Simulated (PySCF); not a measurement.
**BCCD(T)/SBKJC (core potential) run of SiH2 (SMILES [SiH2])**

Aim: the energy change on altering one bond length of SiH2 at BCCD(T)/SBKJC (core potential), from 2 runs. Input form: a Python script.

Program for the calculation: PySCF 2.14.0.

8 further runs of the same task are left out: 8 set aside as unsound or not needed.

**Experimental background.**

Silylene is a bent molecule with a singlet ground state, in which silicon keeps a lone pair of largely s character and binds the two hydrogens mainly through its p orbitals, so that the H–Si–H angle lies close to a right angle. Reference works give this angle as 92.5° [1] and, for the effective r₀ structure, 92.1° [4]; the Si–H bond length is given as 0.1516 nm [1].

The compiled rotational constants of the ground vibrational level are A₀ = 8.096 cm⁻¹, B₀ = 7.021 cm⁻¹ and C₀ = 3.700 cm⁻¹ [4]. Zero-point motion lowers them slightly, by roughly 2% or less, from the constants of the static equilibrium geometry.

The lone pair also governs the lowest singlet excitation, Ã ¹B₁ ← X̃¹A₁, which promotes one of its electrons into the empty out-of-plane p orbital. Laser-induced fluorescence in silane or disilane plasmas uses excitation at 580 nm [5]. This wavelength pumps a single vibronic band, and is neither an absorption maximum nor a vertical excitation energy.

For the energy of forming the molecule from the elements, a reference work gives an enthalpy of 273 ± 2 kJ/mol for the singlet at 298 K [3]. Older compiled values are lower: kinetic work is quoted at 243, 248, 254 ± 5 and 256 ± 5 kJ/mol [1], and another compilation gives 245.2 ± 15 kJ/mol at 298 K [2]. Later work supports a value near 273 kJ/mol, which is therefore the one to set beside a calculation. The comparison requires the singlet state, since the triplet lies well above it. As compiled figures, these values suit a general check of structure and energetics better than a fine test of method.

Sources

[1] a printed reference work, on structures and heats of formation of silylenes
[2] a printed reference work, on heats of formation of free radicals
[3] a printed reference work, on enthalpies of formation of free radicals
[4] a printed reference work, on rotational constants and geometry of small molecules
[5] a printed reference work, on laser-induced fluorescence detection of plasma species

This is context; the session makes no direct comparison.

## (1) Starting point

SiH2: 3 atoms, total charge 0, spin state singlet. SMILES: `[SiH2]`. The shape is that of a PBE0-D4/def2-TZVP optimisation.

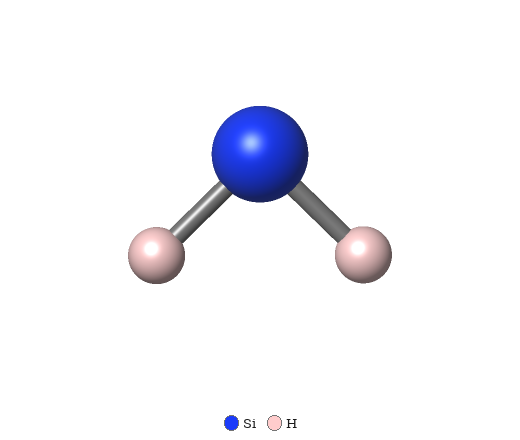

Viewed from a chosen angle; silicon blue, hydrogen pink.

## (2) The energy at BCCD(T)/SBKJC (core potential)

Input file input.xyz:

```xyz
3
H2Si
Si    -0.491200     0.468600    -0.213600
H      0.840300     0.578600     0.522500
H     -0.349100    -1.047200    -0.308900
```

Input file input.py:

```python
from pyscf import gto, cc
from pyscf.cc.bccd import bccd_kernel_

molecule = gto.M(
    atom='input.xyz',
    spin=0,
    ecp={'Si': 'sbkjc'},
    basis='sbkjc',
    max_memory=1860,
    verbose=4,
)

mf = molecule.RHF()
mf.conv_tol = 1e-10
mf.kernel()
if not mf.converged:
    mf = mf.newton().run(mf.mo_coeff, mf.mo_occ)

mycc = cc.CCSD(mf).run()
mycc = bccd_kernel_(mycc, diis=True)
e_t = mycc.ccsd_t()
e_final = mycc.e_tot + e_t
print('E(%s) = %.9f' % ('BCCD(T)', e_final))
```

Command:

```
OMP_NUM_THREADS=1 python input.py
```

Log:

```text
PySCF version 2.14.0

[INPUT] num. atoms = 3
[INPUT] num. electrons = 6
[INPUT] charge = 0
[INPUT] spin (= nelec alpha-beta = 2S) = 0
[INPUT] symmetry False subgroup None
[INPUT] Mole.unit = angstrom
[INPUT] Symbol           X                Y                Z      unit          X                Y                Z       unit  Magmom
[INPUT]  1 Si    -0.491200000000   0.468600000000  -0.213600000000 AA   -0.928233472386   0.885525661971  -0.403645500207 Bohr   0.0
[INPUT]  2 H      0.840300000000   0.578600000000   0.522500000000 AA    1.587936862472   1.093395535673   0.987381900085 Bohr   0.0
[INPUT]  3 H     -0.349100000000  -1.047200000000  -0.308900000000 AA   -0.659703390086  -1.978921197645  -0.583736399878 Bohr   0.0

nuclear repulsion = 3.01808854715527
number of shells = 8
number of NR pGTOs = 22
number of NR cGTOs = 12
basis = sbkjc
ecp = {'Si': 'sbkjc'}

******** <class 'pyscf.scf.hf.RHF'> ********
method = RHF
initial guess = minao
damping factor = 0
level_shift factor = 0
DIIS = <class 'pyscf.scf.diis.CDIIS'>
diis_start_cycle = 1
diis_space = 8
diis_damp = 0
SCF conv_tol = 1e-10
SCF conv_tol_grad = None
SCF max_cycles = 50
direct_scf = True
direct_scf_tol = 1e-13
Set gradient conv threshold to 1e-05
Initial guess from minao.
init E= -4.17084804939996
  HOMO = -0.150417708119939  LUMO = -0.0145857560993379  gap/eV = 3.69618
cycle= 1 E= -4.78704094902035  delta_E= -0.616  |g|= 0.117  |ddm|= 1.83
  HOMO = -0.35108432104728  LUMO = -0.0212744062988457  gap/eV = 8.97458
cycle= 2 E= -4.79740303879791  delta_E= -0.0104  |g|= 0.0239  |ddm|= 0.295
  HOMO = -0.331555361382667  LUMO = -0.00144956031038901  gap/eV = 8.98264
cycle= 3 E= -4.79780843688123  delta_E= -0.000405  |g|= 0.00449  |ddm|= 0.0602
  HOMO = -0.332397167138636  LUMO = -0.00195104748693087  gap/eV = 8.99190
cycle= 4 E= -4.79782678181252  delta_E= -1.83e-05  |g|= 0.000657  |ddm|= 0.0161
  HOMO = -0.332489278601826  LUMO = -0.00197739900771454  gap/eV = 8.99369
cycle= 5 E= -4.79782724120176  delta_E= -4.59e-07  |g|= 6.51e-05  |ddm|= 0.00318
  HOMO = -0.332492141404767  LUMO = -0.00197126219989818  gap/eV = 8.99393
cycle= 6 E= -4.79782724520835  delta_E= -4.01e-09  |g|= 3.82e-06  |ddm|= 0.000285
  HOMO = -0.332492048238178  LUMO = -0.00197184653612359  gap/eV = 8.99391
cycle= 7 E= -4.79782724521935  delta_E= -1.1e-11  |g|= 3.46e-07  |ddm|= 1.24e-05
  HOMO = -0.33249206469531  LUMO = -0.00197172421189751  gap/eV = 8.99392
Extra cycle  E= -4.79782724521946  delta_E= -1.14e-13  |g|= 9.9e-08  |ddm|= 1.09e-06
converged SCF energy = -4.79782724521946

******** <class 'pyscf.cc.ccsd.CCSD'> ********
CC2 = 0
CCSD nocc = 3, nmo = 12
max_cycle = 50
direct = 0
conv_tol = 1e-07
conv_tol_normt = 1e-05
diis_space = 6
diis_start_cycle = 0
diis_start_energy_diff = 1e+09
Init t2, MP2 energy = -4.83778777202906  E_corr(MP2) -0.0399605268096013
Init E_corr(CCSD) = -0.0399605268096087
cycle = 1  E_corr(CCSD) = -0.0515677692033141  dE = -0.0116072424  norm(t1,t2) = 0.0460252
cycle = 2  E_corr(CCSD) = -0.0556786523106082  dE = -0.00411088311  norm(t1,t2) = 0.0219726
cycle = 3  E_corr(CCSD) = -0.0590285275868228  dE = -0.00334987528  norm(t1,t2) = 0.011984
cycle = 4  E_corr(CCSD) = -0.0588502653104821  dE = 0.000178262276  norm(t1,t2) = 0.00287874
cycle = 5  E_corr(CCSD) = -0.0588438737724769  dE = 6.39153801e-06  norm(t1,t2) = 0.000759928
cycle = 6  E_corr(CCSD) = -0.0588329112790281  dE = 1.09624934e-05  norm(t1,t2) = 0.000192837
cycle = 7  E_corr(CCSD) = -0.05883270463052  dE = 2.06648508e-07  norm(t1,t2) = 5.84185e-05
cycle = 8  E_corr(CCSD) = -0.0588330334021047  dE = -3.28771585e-07  norm(t1,t2) = 1.30967e-05
cycle = 9  E_corr(CCSD) = -0.0588330691168864  dE = -3.57147818e-08  norm(t1,t2) = 3.28466e-06
CCSD converged
E(CCSD) = -4.856660314336347  E_corr = -0.05883306911688643
BCCD loop starts.

******** <class 'pyscf.cc.ccsd.CCSD'> ********
CC2 = 0
CCSD nocc = 3, nmo = 12
max_cycle = 50
direct = 0
conv_tol = 1e-07
conv_tol_normt = 1e-05
diis_space = 6
diis_start_cycle = 0
diis_start_energy_diff = 1e+09
Init E_corr(CCSD) = -0.0588191794774426
cycle = 1  E_corr(CCSD) = -0.0600435101289548  dE = -0.00122433065  norm(t1,t2) = 0.0189569
cycle = 2  E_corr(CCSD) = -0.0599159191654689  dE = 0.000127590963  norm(t1,t2) = 0.00456533
cycle = 3  E_corr(CCSD) = -0.0597554545915845  dE = 0.000160464574  norm(t1,t2) = 0.00196766
cycle = 4  E_corr(CCSD) = -0.0596953565031439  dE = 6.00980884e-05  norm(t1,t2) = 0.000444007
cycle = 5  E_corr(CCSD) = -0.059690435502269  dE = 4.92100087e-06  norm(t1,t2) = 8.52363e-05
cycle = 6  E_corr(CCSD) = -0.059690361292253  dE = 7.4210016e-08  norm(t1,t2) = 2.13134e-05
cycle = 7  E_corr(CCSD) = -0.0596903393215852  dE = 2.19706678e-08  norm(t1,t2) = 4.27624e-06
CCSD converged
E(CCSD) = -4.85668130500916  E_corr = -0.05969033932158521
BCC iter:    0  E:      -4.856681305009  dE:   -2.099e-05  |t1|:    3.622e-04

******** <class 'pyscf.cc.ccsd.CCSD'> ********
CC2 = 0
CCSD nocc = 3, nmo = 12
max_cycle = 50
direct = 0
conv_tol = 1e-07
conv_tol_normt = 1e-05
diis_space = 6
diis_start_cycle = 0
diis_start_energy_diff = 1e+09
Init E_corr(CCSD) = -0.0596901536107462
cycle = 1  E_corr(CCSD) = -0.059690016567262  dE = 1.37043484e-07  norm(t1,t2) = 0.000295965
cycle = 2  E_corr(CCSD) = -0.0596897132059577  dE = 3.03361304e-07  norm(t1,t2) = 5.94837e-05
cycle = 3  E_corr(CCSD) = -0.0596899609980348  dE = -2.47792077e-07  norm(t1,t2) = 2.01003e-05
cycle = 4  E_corr(CCSD) = -0.0596900322536303  dE = -7.12555954e-08  norm(t1,t2) = 3.35392e-06
CCSD converged
E(CCSD) = -4.856681769983583  E_corr = -0.05969003225363028
BCC iter:    1  E:      -4.856681769984  dE:   -4.650e-07  |t1|:    1.854e-05

******** <class 'pyscf.cc.ccsd.CCSD'> ********
CC2 = 0
CCSD nocc = 3, nmo = 12
max_cycle = 50
direct = 0
conv_tol = 1e-07
conv_tol_normt = 1e-05
diis_space = 6
diis_start_cycle = 0
diis_start_energy_diff = 1e+09
Init E_corr(CCSD) = -0.0596903338292359
cycle = 1  E_corr(CCSD) = -0.0596907724264224  dE = -4.38597186e-07  norm(t1,t2) = 1.54554e-05
cycle = 2  E_corr(CCSD) = -0.0596907147196124  dE = 5.77068099e-08  norm(t1,t2) = 2.90689e-06
CCSD converged
E(CCSD) = -4.856681824204496  E_corr = -0.05969071471961244
BCC iter:    2  E:      -4.856681824204  dE:   -5.422e-08  |t1|:    9.890e-07
CCSD(T) correction = -0.000404383715587108
E(BCCD(T)) = -4.857086208
```

Run time: 0.72 s. Hardware: 1 thread of Arm Neoverse V2, shared host; peak memory 0.12 GiB.

## (3) The distorted shape at the same level

Input file input.xyz:

```xyz
3

Si    -0.604883     1.681273    -0.137358
H      0.726617     1.791273     0.598742
H     -0.349100    -1.047200    -0.308900
```

Input file calc.py:

```python
from pyscf import gto, scf, cc
from pyscf.cc.bccd import bccd_kernel_

system = gto.M(
    atom='input.xyz',
    charge=0,
    ecp={'Si': 'sbkjc'},
    basis='sbkjc',
    verbose=3,
    max_memory=1860,
)

hf = scf.RHF(system)
hf.conv_tol = 1e-10
hf.kernel()
if not hf.converged:
    hf = hf.newton().run(hf.mo_coeff, hf.mo_occ)

mycc = cc.CCSD(hf).run()
mycc = bccd_kernel_(mycc, diis=True)
e_t = mycc.ccsd_t()
e_tot = mycc.e_tot + e_t
print('E = %.10f Eh' % e_tot)
```

Command:

```
OMP_NUM_THREADS=1 python calc.py
```

Log:

```text
converged SCF energy = -4.68531075055885
E(CCSD) = -4.785093334818541  E_corr = -0.09978258425969389
BCCD loop starts.

******** <class 'pyscf.cc.ccsd.CCSD'> ********
CC2 = 0
CCSD nocc = 3, nmo = 12
max_cycle = 50
direct = 0
conv_tol = 1e-07
conv_tol_normt = 1e-05
diis_space = 6
diis_start_cycle = 0
diis_start_energy_diff = 1e+09
Init E_corr(CCSD) = -0.0978245252980764
cycle = 1  E_corr(CCSD) = -0.110707561972658  dE = -0.0128830367  norm(t1,t2) = 0.115286
cycle = 2  E_corr(CCSD) = -0.108873061390815  dE = 0.00183450058  norm(t1,t2) = 0.0210607
cycle = 3  E_corr(CCSD) = -0.108655355756859  dE = 0.000217705634  norm(t1,t2) = 0.00974904
cycle = 4  E_corr(CCSD) = -0.107882230612476  dE = 0.000773125144  norm(t1,t2) = 0.00539486
cycle = 5  E_corr(CCSD) = -0.10772957280478  dE = 0.000152657808  norm(t1,t2) = 0.00110051
cycle = 6  E_corr(CCSD) = -0.107730662527594  dE = -1.08972281e-06  norm(t1,t2) = 0.000360902
cycle = 7  E_corr(CCSD) = -0.107732952049801  dE = -2.28952221e-06  norm(t1,t2) = 0.000185736
cycle = 8  E_corr(CCSD) = -0.107735252036791  dE = -2.29998699e-06  norm(t1,t2) = 5.05191e-05
cycle = 9  E_corr(CCSD) = -0.107736119370215  dE = -8.67333424e-07  norm(t1,t2) = 1.73051e-05
cycle = 10  E_corr(CCSD) = -0.107736038963586  dE = 8.04066289e-08  norm(t1,t2) = 3.76917e-06
CCSD converged
E(CCSD) = -4.785113058737635  E_corr = -0.1077360389635858
BCC iter:    0  E:      -4.785113058738  dE:   -1.972e-05  |t1|:    2.892e-02

******** <class 'pyscf.cc.ccsd.CCSD'> ********
CC2 = 0
CCSD nocc = 3, nmo = 12
max_cycle = 50
direct = 0
conv_tol = 1e-07
conv_tol_normt = 1e-05
diis_space = 6
diis_start_cycle = 0
diis_start_energy_diff = 1e+09
Init E_corr(CCSD) = -0.106820820870497
cycle = 1  E_corr(CCSD) = -0.105836822710115  dE = 0.00098399816  norm(t1,t2) = 0.0350358
cycle = 2  E_corr(CCSD) = -0.106106009794214  dE = -0.000269187084  norm(t1,t2) = 0.00640059
cycle = 3  E_corr(CCSD) = -0.106113554230933  dE = -7.54443672e-06  norm(t1,t2) = 0.00266597
cycle = 4  E_corr(CCSD) = -0.106205105084217  dE = -9.15508533e-05  norm(t1,t2) = 0.00101703
cycle = 5  E_corr(CCSD) = -0.106241146537984  dE = -3.60414538e-05  norm(t1,t2) = 0.000191206
cycle = 6  E_corr(CCSD) = -0.10624526573918  dE = -4.1192012e-06  norm(t1,t2) = 3.87695e-05
cycle = 7  E_corr(CCSD) = -0.106246357538105  dE = -1.09179892e-06  norm(t1,t2) = 1.10002e-05
cycle = 8  E_corr(CCSD) = -0.106246189961682  dE = 1.67576423e-07  norm(t1,t2) = 3.52946e-06
cycle = 9  E_corr(CCSD) = -0.106246116014499  dE = 7.39471832e-08  norm(t1,t2) = 1.17025e-06
CCSD converged
E(CCSD) = -4.785141621241092  E_corr = -0.106246116014499
BCC iter:    1  E:      -4.785141621241  dE:   -2.856e-05  |t1|:    4.633e-03

******** <class 'pyscf.cc.ccsd.CCSD'> ********
CC2 = 0
CCSD nocc = 3, nmo = 12
max_cycle = 50
direct = 0
conv_tol = 1e-07
conv_tol_normt = 1e-05
diis_space = 6
diis_start_cycle = 0
diis_start_energy_diff = 1e+09
Init E_corr(CCSD) = -0.106286813898291
cycle = 1  E_corr(CCSD) = -0.106457941000797  dE = -0.000171127103  norm(t1,t2) = 0.00484481
cycle = 2  E_corr(CCSD) = -0.106421803887383  dE = 3.61371134e-05  norm(t1,t2) = 0.000876788
cycle = 3  E_corr(CCSD) = -0.10642273602636  dE = -9.32138977e-07  norm(t1,t2) = 0.000367154
cycle = 4  E_corr(CCSD) = -0.106412246997405  dE = 1.0489029e-05  norm(t1,t2) = 0.000139867
cycle = 5  E_corr(CCSD) = -0.106407039830667  dE = 5.20716674e-06  norm(t1,t2) = 2.76443e-05
cycle = 6  E_corr(CCSD) = -0.106406412093312  dE = 6.27737356e-07  norm(t1,t2) = 5.59176e-06
cycle = 7  E_corr(CCSD) = -0.106406273726977  dE = 1.38366334e-07  norm(t1,t2) = 1.49729e-06
cycle = 8  E_corr(CCSD) = -0.106406295135908  dE = -2.14089303e-08  norm(t1,t2) = 5.04074e-07
CCSD converged
E(CCSD) = -4.785139414179312  E_corr = -0.1064062951359077
BCC iter:    2  E:      -4.785139414179  dE:    2.207e-06  |t1|:    2.862e-05

******** <class 'pyscf.cc.ccsd.CCSD'> ********
CC2 = 0
CCSD nocc = 3, nmo = 12
max_cycle = 50
direct = 0
conv_tol = 1e-07
conv_tol_normt = 1e-05
diis_space = 6
diis_start_cycle = 0
diis_start_energy_diff = 1e+09
Init E_corr(CCSD) = -0.106407411634517
cycle = 1  E_corr(CCSD) = -0.106408924100043  dE = -1.51246553e-06  norm(t1,t2) = 2.49749e-05
cycle = 2  E_corr(CCSD) = -0.106408642765124  dE = 2.81334919e-07  norm(t1,t2) = 4.24234e-06
cycle = 3  E_corr(CCSD) = -0.106408538543746  dE = 1.04221379e-07  norm(t1,t2) = 1.81223e-06
cycle = 4  E_corr(CCSD) = -0.106408477742328  dE = 6.08014181e-08  norm(t1,t2) = 7.23943e-07
CCSD converged
E(CCSD) = -4.785139408797188  E_corr = -0.1064084777423276
BCC iter:    3  E:      -4.785139408797  dE:    5.382e-09  |t1|:    9.820e-07
CCSD(T) correction = -0.00117124289686843
E = -4.7863106517 Eh
```

Wall time 0.78 s (1 thread of Arm Neoverse V2, shared host); peak memory 0.12 GiB.

## (4) Outcome

Level: BCCD(T)/SBKJC (core potential).

| quantity | value |
| --- | --- |
| first shape: total energy | -4.85709 Eh |
| first shape: correlation energy | -59.3 mEh |
| first shape: (T) correction | -0.40 mEh |
| distorted shape: total energy | -4.78631 Eh |
| distorted shape: correlation energy | -101.0 mEh |
| distorted shape: (T) correction | -1.17 mEh |
| energy change with the Si1–H3 bond stretched from 1.525 to 2.746 Å | 1.926 eV |

With the Si1–H3 bond stretched from 1.525 to 2.746 Å the energy rises by 1.93 eV (186 kJ/mol). The first shape isn't relaxed at this level, so the change isn't measured from a minimum. A restricted reference can't describe the breaking bond well at this length. The triples (first shape) make up 0.7 % of the correlation energy. The triples (distorted shape) make up 1.2 % of the correlation energy.
